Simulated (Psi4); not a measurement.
# GeH3Cl (chlorogermane): r2SCAN/def2-TZVP

Aim: the energy change on altering one bond length of GeH3Cl (chlorogermane) at r2SCAN/def2-TZVP, from 2 runs. 

The results are computed with Psi4 1.11.

5 further runs of the same task are left out: 5 that didn't finish.

**Experimental background.**

The values here refer to the free GeH₃Cl molecule, a symmetric top of C₃ᵥ symmetry, and all are compiled values from reference works. The Ge–Cl bond length is 2.150 Å, from infrared and microwave spectroscopy of the gas [3]. The total electric dipole moment in the gas phase is 2.13 ± 0.02 D [2].

Vibrational spectroscopy of the gas gives all six fundamentals, three of species a₁ and three doubly degenerate ones of species e. The Ge–H stretches lie at 2121 cm⁻¹ (ν₁, a₁) and 2129.1 cm⁻¹ (ν₄, e) [1]. The GeH₃ deformations follow at 848 cm⁻¹ (ν₂, a₁) and 874.7 cm⁻¹ (ν₅, e), and the GeH₃ rock at 603.9 cm⁻¹ (ν₆, e) [1]. The lowest fundamental, mainly the Ge–Cl stretch, is at 423 cm⁻¹ (ν₃, a₁) [1]. The two Ge–H stretches are thus only about 8 cm⁻¹ apart, with the degenerate one higher, while the two deformations differ by about 27 cm⁻¹ in the same order.

These are observed fundamentals, and anharmonicity places the two Ge–H stretches some tens of cm⁻¹ below the corresponding harmonic frequencies, with much smaller effects expected for the Ge–Cl stretch. The compiled values suit a general check of a calculation better than a fine test.

Sources

[1] a printed reference work, on vibrational frequencies of small polyatomic molecules
[2] a printed reference work, on gas-phase electric dipole moments of inorganic molecules
[3] a printed reference work, on gas-phase molecular structures, bond lengths and angles

The runs below aren't set against these values.

## Step 1: The structure to begin with

The species is GeH3Cl (5 atoms), meant as a singlet with charge 0. SMILES: `[Cl][GeH3]`. The coordinates come from a PBE0-D4/def2-TZVP relaxation.

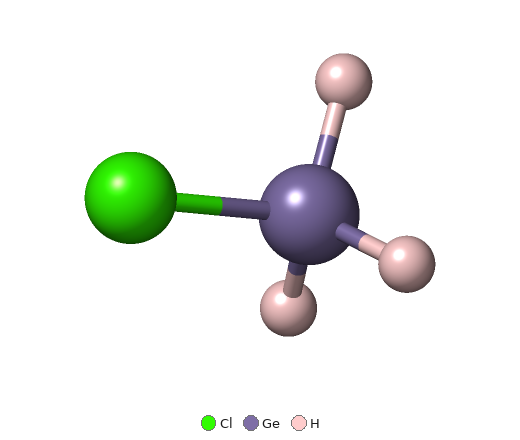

Viewed from a chosen angle; chlorine green, germanium purple, hydrogen pink.

## Step 2: The energy at r2SCAN/def2-TZVP

clgeh3.xyz reads:

```xyz
5
ClGeH3
Cl    -1.875800    -0.025100     0.641300
Ge     0.161800    -0.013900    -0.060600
H      0.160400     0.656200    -1.438100
H      0.619000    -1.473700    -0.140600
H      0.984500     0.782900     0.956700
```

calc.py reads:

```python
import psi4

psi4.set_memory('1600 MB')
psi4.set_num_threads(1)
psi4.set_output_file('clgeh3.out', False)

with open('clgeh3.xyz') as f:
    atoms = ''.join(f.readlines()[2:])
mol = psi4.geometry('0 1\n' + atoms + 'symmetry c1\nno_reorient\nno_com')

psi4.set_options({
    'basis': 'def2-TZVP',
    'puream': True,
    'e_convergence': 1e-09,
    'd_convergence': 1e-08,
    'scf_type': 'pk',
    'dft_radial_points': 99,
    'dft_spherical_points': 590,
})

e, wfn = psi4.energy('r2scan', return_wfn=True)
psi4.oeprop(wfn, 'LOWDIN_CHARGES', 'MULLIKEN_CHARGES', 'QUADRUPOLE', title='R2SCAN')
print(f'r2scan energy: {e:.10f} Eh')
```

On the command line:

```
$ python calc.py
```

clgeh3.out:

```text
[...]
  Running in c1 symmetry.
[...]
  Nuclear repulsion =  176.393821920947829
[...]
  Multiplicity = 1
[...]
  Nalpha       = 26
  Nbeta        = 26
[...]
    Number of basis functions: 103
[...]
   @RKS iter   1: -2537.23759074160625   -1.30443e+00   3.11550e-02 ADIIS/DIIS
[...]
   @RKS iter  11: -2539.00774613711110   -2.95586e-11   6.33735e-09 DIIS
[...]
    Orbital Energies [Eh]
    ---------------------
    Doubly Occupied:
       1A   -398.182112     2A   -101.175476     3A    -49.620116
       4A    -44.110498     5A    -44.109042     6A    -44.109042
       7A     -9.352732     8A     -7.094919     9A     -7.088578
      10A     -7.088578    11A     -6.188611    12A     -4.342897
      13A     -4.337892    14A     -4.337892    15A     -1.156022
      16A     -1.152964    17A     -1.152964    18A     -1.149475
      19A     -1.149474    20A     -0.774764    21A     -0.537165
      22A     -0.356521    23A     -0.354382    24A     -0.354373
      25A     -0.284874    26A     -0.284870
[...]
  @RKS Final Energy: -2539.00774613711110
   => Energetics <=
    Nuclear Repulsion Energy =            176.3938219209478291
    One-Electron Energy =               -3883.6679634093457025
    Two-Electron Energy =                1276.6673044674701032
    DFT Exchange-Correlation Energy =    -108.4009091161831719
    Empirical Dispersion Energy =           0.0000000000000000
    VV10 Nonlocal Energy =                  0.0000000000000000
    Total Energy =                      -2539.0077461371110985
[...]
 Multipole Moments:
 ------------------------------------------------------------------------------------
     Multipole            Electronic (a.u.)      Nuclear  (a.u.)        Total (a.u.)
 ------------------------------------------------------------------------------------
 L = 1.  Multiply by 2.5417464519 to convert [e a0] to [Debye]
 Dipole X            :         47.8641538          -47.1431866            0.7209671
 Dipole Y            :          1.7162075           -1.7122808            0.0039267
 Dipole Z            :        -16.0104383           15.7620166           -0.2484217
 Magnitude           :                                                    0.7625761
 L = 2.  Multiply by 1.3450342976 to convert [e a0^2] to [Debye ang]
 Quadrupole XX       :       -246.8943243          221.5220825          -25.3722418
 Quadrupole XY       :         -2.5012100            2.4720141           -0.0291959
[...]
  Mulliken Charges: (a.u.)
   Center  Symbol    Alpha    Beta     Spin     Total
       1    CL     8.66343  8.66343  0.00000 -0.32686
       2    GE    15.86539 15.86539  0.00000  0.26923
       3     H     0.49039  0.49039  0.00000  0.01921
       4     H     0.49039  0.49039  0.00000  0.01922
       5     H     0.49040  0.49040  0.00000  0.01920
   Total alpha = 26.00000, Total beta = 26.00000, Total charge = -0.00000
  Lowdin Charges: (a.u.)
   Center  Symbol    Alpha    Beta     Spin     Total
       1    CL     8.46610  8.46610  0.00000  0.06780
[...]
```

The script printed:

```text
r2scan energy: -2539.0077461371 Eh
```

Wall time 50 s (1 thread of Intel Xeon Platinum 8375C at 2.90GHz (Ice Lake), shared host); peak memory 0.75 GiB.

## Step 3: The distorted shape, same level

clgeh3.xyz reads:

```xyz
5
ClGeH3
Cl    -2.863033    -0.981253    -0.579451
Ge    -0.825433    -0.970053    -1.281351
H     -0.826833    -0.299953    -2.658851
H     -0.368233    -2.429853    -1.361351
H      0.984500     0.782900     0.956700
```

run.py reads:

```python
import numpy as np
from ase.calculators.psi4 import Psi4
from ase.io import read

mol = read('clgeh3.xyz')
calc = Psi4(atoms=mol, method='r2scan', basis='def2-TZVP', memory='1600MB', num_threads=1, charge=0, multiplicity=1, label='clgeh3')
calc.psi4.set_options({'puream': True, 'e_convergence': 1e-09, 'd_convergence': 1e-08, 'scf_type': 'pk', 'dft_radial_points': 99, 'dft_spherical_points': 590})
mol.calc = calc

print(f'energy: {mol.get_potential_energy():.6f} eV')
```

On the command line:

```
$ python run.py
```

clgeh3.dat:

```text
[...]
  Running in c1 symmetry.
[...]
  Nuclear repulsion =  169.187762818737468
[...]
  Multiplicity = 1
[...]
  Nalpha       = 26
  Nbeta        = 26
[...]
    Number of basis functions: 103
[...]
   @RKS iter   1: -2536.59603016603842   -9.14333e-01   3.20362e-02 ADIIS/DIIS
[...]
   @RKS iter  17: -2538.85228499429786   -1.45519e-11   9.29854e-09 DIIS
[...]
    Orbital Energies [Eh]
    ---------------------
    Doubly Occupied:
       1A   -398.215463     2A   -101.203589     3A    -49.651895
       4A    -44.142641     5A    -44.141483     6A    -44.140295
       7A     -9.380180     8A     -7.122245     9A     -7.116747
      10A     -7.115619    11A     -6.219168    12A     -4.373261
      13A     -4.370389    14A     -4.366562    15A     -1.185298
      16A     -1.183575    17A     -1.181091    18A     -1.180213
      19A     -1.178771    20A     -0.798139    21A     -0.541540
      22A     -0.378732    23A     -0.375787    24A     -0.329176
      25A     -0.306544    26A     -0.227054
[...]
  @RKS Final Energy: -2538.85228499429786
   => Energetics <=
    Nuclear Repulsion Energy =            169.1877628187374683
    One-Electron Energy =               -3867.9035894131870918
    Two-Electron Energy =                1268.0892796739833557
    DFT Exchange-Correlation Energy =    -108.2257380738315220
    Empirical Dispersion Energy =           0.0000000000000000
    VV10 Nonlocal Energy =                  0.0000000000000000
    Total Energy =                      -2538.8522849942978610
[...]
 Multipole Moments:
 ------------------------------------------------------------------------------------
     Multipole            Electronic (a.u.)      Nuclear  (a.u.)        Total (a.u.)
 ------------------------------------------------------------------------------------
 L = 1.  Multiply by 2.5417464519 to convert [e a0] to [Debye]
 Dipole X            :          0.6558052           -0.6186282            0.0371770
 Dipole Y            :         -1.4377049            0.9519667           -0.4857383
 Dipole Z            :         -2.5922148            1.7816380           -0.8105768
 Magnitude           :                                                    0.9457053
[...]
```

Standard output:

```text
energy: -69085.689586 eV
```

It took 50 s on 1 thread of Intel Xeon Platinum 8375C at 2.90GHz (Ice Lake), shared host; peak memory 0.77 GiB.

## Step 4: What came out

Level: r2SCAN/def2-TZVP.

```
                                                          quantity           value
                                         first shape: total energy  -2539.00775 Eh
                                        first shape: dipole moment          1.94 D
                                          first shape: HOMO energy        -7.75 eV
                                          first shape: LUMO energy        -0.87 eV
                                        first shape: HOMO–LUMO gap         6.89 eV
                                     distorted shape: total energy  -2538.85228 Eh
                                    distorted shape: dipole moment          2.40 D
                                      distorted shape: HOMO energy        -6.18 eV
                                      distorted shape: LUMO energy        -4.93 eV
                                    distorted shape: HOMO–LUMO gap         1.24 eV
energy change with the Ge2–H5 bond stretched from 1.532 to 3.370 Å        4.230 eV
```

What this shows: One bond (distorted shape) is far stretched, which a spin-restricted single reference describes badly; a broken-symmetry solution may lie lower. With the Ge2–H5 bond stretched from 1.532 to 3.370 Å the energy rises by 4.23 eV (408 kJ/mol). The first shape isn't relaxed at this level, so the change isn't measured from a minimum. A restricted reference can't describe the breaking bond well at this length.
